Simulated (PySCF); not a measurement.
# GeH4 (germane): levels of theory compared

Wanted: a comparison of 6 runs (MP2/STO-6G, BCCD(T)/STO-6G, CCSDT(Q)/STO-6G, CCSDT/STO-6G, CISD/STO-6G, CCSD(T)/STO-6G) of GeH4 (germane). 

The results are computed with PySCF 2.14.0.

2 further runs of the same task are left out: 2 set aside as unsound or not needed.

**What is known from experiment.**

All the values below are taken from reference works and serve as general checks on a calculation rather than fine tests.

The Ge-H bond length of the tetrahedral molecule is given as 1.5251 Å, from infrared and Raman spectroscopy [2], and as 1.527 Å [1]. The two differ by about 0.002 Å, so either can serve as the reference for a computed geometry.

The fundamentals from vibrational spectroscopy are ν1 (a1) at 2106 cm⁻¹, ν2 (e) at 930.9 cm⁻¹, ν3 (t2) at 2113.6 cm⁻¹ and ν4 (t2) at 819.3 cm⁻¹ [3]. The antisymmetric stretch is also listed at 2114 cm⁻¹ [1]. In these older values the two stretches lie about 8 cm⁻¹ apart; later high-resolution work puts them closer still, within roughly 1 cm⁻¹, so their order is a poor test of a harmonic calculation. Against a static calculation, zero-point motion lengthens the bond by roughly 0.01 Å, and anharmonicity lowers the stretching fundamentals by roughly 80 cm⁻¹ from their harmonic values.

Soft X-ray absorption shows Ge 3p excitation lines at 124.7 and 129.7 eV [4]. These compare with energies of core-excited states, not with ground-state orbital energies.

The ⁷³Ge NMR shift is −283.7 ppm relative to Me4Ge [5], probably measured in the liquid or in solution rather than in the gas, so it is only a rough guide for the free molecule; a computed counterpart needs the shielding of both molecules at the same level of theory.

Two energies call for caution. The proton affinity, for formation of GeH5⁺, is 166.2 kcal/mol from work of 1980 [6]; it is tied to the scale of its time, and the later scale is higher. The first ionisation potential is listed as 11.33 eV [6], an old onset value well above the adiabatic threshold of about 10.5 eV from later photoionisation work, and it is not a sound reference for an adiabatic calculation.

Sources

[1] a printed reference work, on XH stretching frequencies of simple hydrides
[2] a printed reference work, on gas-phase molecular structures, bond lengths and angles
[3] a printed reference work, on vibrational frequencies of small polyatomic molecules
[4] a printed reference work, on synchrotron absorption and photoionization spectroscopy of molecules
[5] a printed reference work, on NMR chemical shifts of germanium, tin and lead
[6] a printed reference work, on gas-phase ion energetics and ionization potentials

This is context; the session makes no direct comparison.

**1. The molecule**

The species is GeH4 (5 atoms), meant as a singlet with charge 0. As SMILES, `[GeH4]`. The Ge1–H5 distance was set to 2.301 Å, away from the relaxed value. At this shape a bond of the SMILES string is far longer than usual.

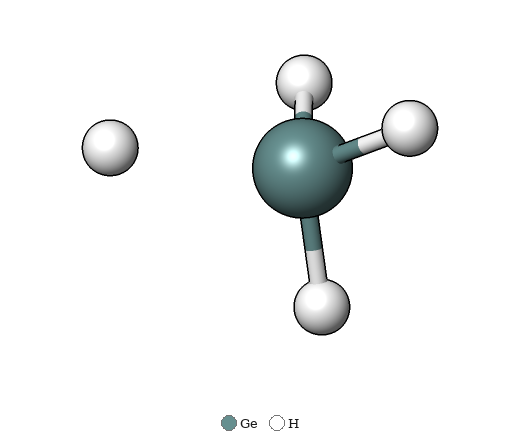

The structure, seen from a chosen angle (germanium teal, hydrogen white).

**2. A single-point energy at MP2/STO-6G (run 1)**

Contents of run.py:

```python
from pyscf import gto, scf, mp

molecule = gto.M(
    atom='''
Ge  -0.209741  -0.727519   0.122045
H    0.938259  -1.483919   0.802645
H   -1.448641  -0.757619   1.026245
H   -0.539041  -1.396719  -1.218555
H    0.419800   1.455400  -0.244100
''',
    basis='sto-6g',
    max_memory=1860,
    verbose=3,
)

mf = scf.RHF(molecule)
mf.conv_tol = 1e-10
mf.kernel()
if not mf.converged:
    mf = mf.newton().run(mf.mo_coeff, mf.mo_occ)

pt = mp.MP2(mf, frozen=9).run()
e_final = pt.e_tot
print('E(%s) = %.9f' % ('MP2', e_final))
```

Launch:

```console
$ OMP_NUM_THREADS=1 python run.py
```

Standard output:

```text
converged SCF energy = -2066.46817519903
E(RMP2) = -2066.53197487295  E_corr = -0.0637996739174296
E(SCS-RMP2) = -2066.54381394447  E_corr = -0.0756387454322849
E(MP2) = -2066.531974873
```

It took 1.1 s on 1 thread of Arm Neoverse V1, shared host; peak memory 0.12 GiB.

**3. The energy at BCCD(T)/STO-6G (run 2)**

Contents of job.py:

```python
from pyscf import gto, scf, cc
from pyscf.cc.bccd import bccd_kernel_

mol = gto.M(
    atom='''
Ge  -0.209741  -0.727519   0.122045
H    0.938259  -1.483919   0.802645
H   -1.448641  -0.757619   1.026245
H   -0.539041  -1.396719  -1.218555
H    0.419800   1.455400  -0.244100
''',
    verbose=4,
    basis='sto-6g',
    max_memory=1860,
    spin=0,
)

calc0 = scf.RHF(mol)
calc0.conv_tol = 1e-10
calc0.kernel()
if not calc0.converged:
    calc0 = calc0.newton().run(calc0.mo_coeff, calc0.mo_occ)

mycc = cc.CCSD(calc0, frozen=9).run()
mycc = bccd_kernel_(mycc, diis=True)
e_t = mycc.ccsd_t()
e_final = mycc.e_tot + e_t
print(f'total energy: {e_final:.8f} hartree')
```

Launch:

```console
$ OMP_NUM_THREADS=1 python job.py
```

Standard output:

```text
PySCF version 2.14.0

[... 55 lines left out ...]
converged SCF energy = -2066.46817519903
[... 12 lines left out ...]
Init t2, MP2 energy = -2066.53197487334  E_corr(MP2) -0.0637996743023589
[... 11 lines left out ...]
CCSD converged
[... 24 lines left out ...]
CCSD converged
[... 23 lines left out ...]
CCSD converged
[... 21 lines left out ...]
CCSD converged
[... 3 lines left out ...]
total energy: -2066.57500919 hartree
```

It took 1.4 s on 1 thread of Arm Neoverse V1, shared host; peak memory 0.1 GiB.

Runs 3 to 5 aren't shown in full; the table further down has their settings and results.

**4. A single-point energy at CCSD(T)/STO-6G (run 6)**

Contents of input.py:

```python
from pyscf import gto, scf, cc

mol = gto.M(
    atom='''
Ge    -0.396353    -1.374812     0.230632
H      1.773053    -2.804201     1.516779
H     -2.737535    -1.431692     1.939322
H     -1.018640    -2.639416    -2.302735
H      0.793307     2.750307    -0.461282
''',
    basis='sto-6g',
    charge=0,
    unit='bohr',
    max_memory=1860,
    verbose=3,
)

mf = scf.RHF(mol)
mf.conv_tol = 1e-10
mf.kernel()
if not mf.converged:
    mf = mf.newton().run(mf.mo_coeff, mf.mo_occ)

mycc = cc.CCSD(mf, frozen=9)
mycc.kernel()
e_t = mycc.ccsd_t()
e_final = mycc.e_tot + e_t
print('Final energy', e_final)
```

Launch:

```console
$ OMP_NUM_THREADS=1 python input.py
```

Standard output:

```text
converged SCF energy = -2066.46817520837
E(CCSD) = -2066.573966233474  E_corr = -0.1057910251012528
CCSD(T) correction = -0.00104375302281093
Final energy -2066.575009986497
```

It took 1.1 s on 1 thread of Arm Neoverse V1, shared host; peak memory 0.1 GiB.

**5. The series**

| run | level | energy (Eh) | dipole moment (D) of the reference | HOMO energy (eV) | LUMO energy (eV) | wall time |
| --- | --- | --- | --- | --- | --- | --- |
| 1 | MP2/STO-6G | -2066.531975 | 0.59 | -7.85 | 5.94 | 1.1 s |
| 2 | BCCD(T)/STO-6G | -2066.575009 | – | – | – | 1.4 s |
| 3 | CCSDT(Q)/STO-6G | -2066.575487 | 0.59 | -7.85 | 5.94 | 3.3 s |
| 4 | CCSDT/STO-6G | -2066.575443 | 0.59 | -7.85 | 5.94 | 1.9 s |
| 5 | CISD/STO-6G | -2066.567551 | 0.59 | -7.85 | 5.94 | 1.1 s |
| 6 | CCSD(T)/STO-6G | -2066.575010 | 0.59 | -7.85 | 5.94 | 1.1 s |

**6. Results**

```
                                          quantity           value
                               run 6: total energy  -2066.57501 Eh
       run 6: dipole moment (Hartree–Fock density)          0.59 D
        run 6: HOMO energy (Hartree–Fock orbitals)        -7.85 eV
        run 6: LUMO energy (Hartree–Fock orbitals)         5.94 eV
      run 6: HOMO–LUMO gap (Hartree–Fock orbitals)        13.79 eV
run 6: correlation energy (9 core orbitals frozen)      -106.8 mEh
                             run 6: (T) correction       -1.04 mEh
                              run 6: T1 diagnostic           0.006
```

In words: In runs 1, 2, 3, 4, 5, 6 the basis is minimal, so the values are rough. All runs together took 10 s, the longest 3.3 s.
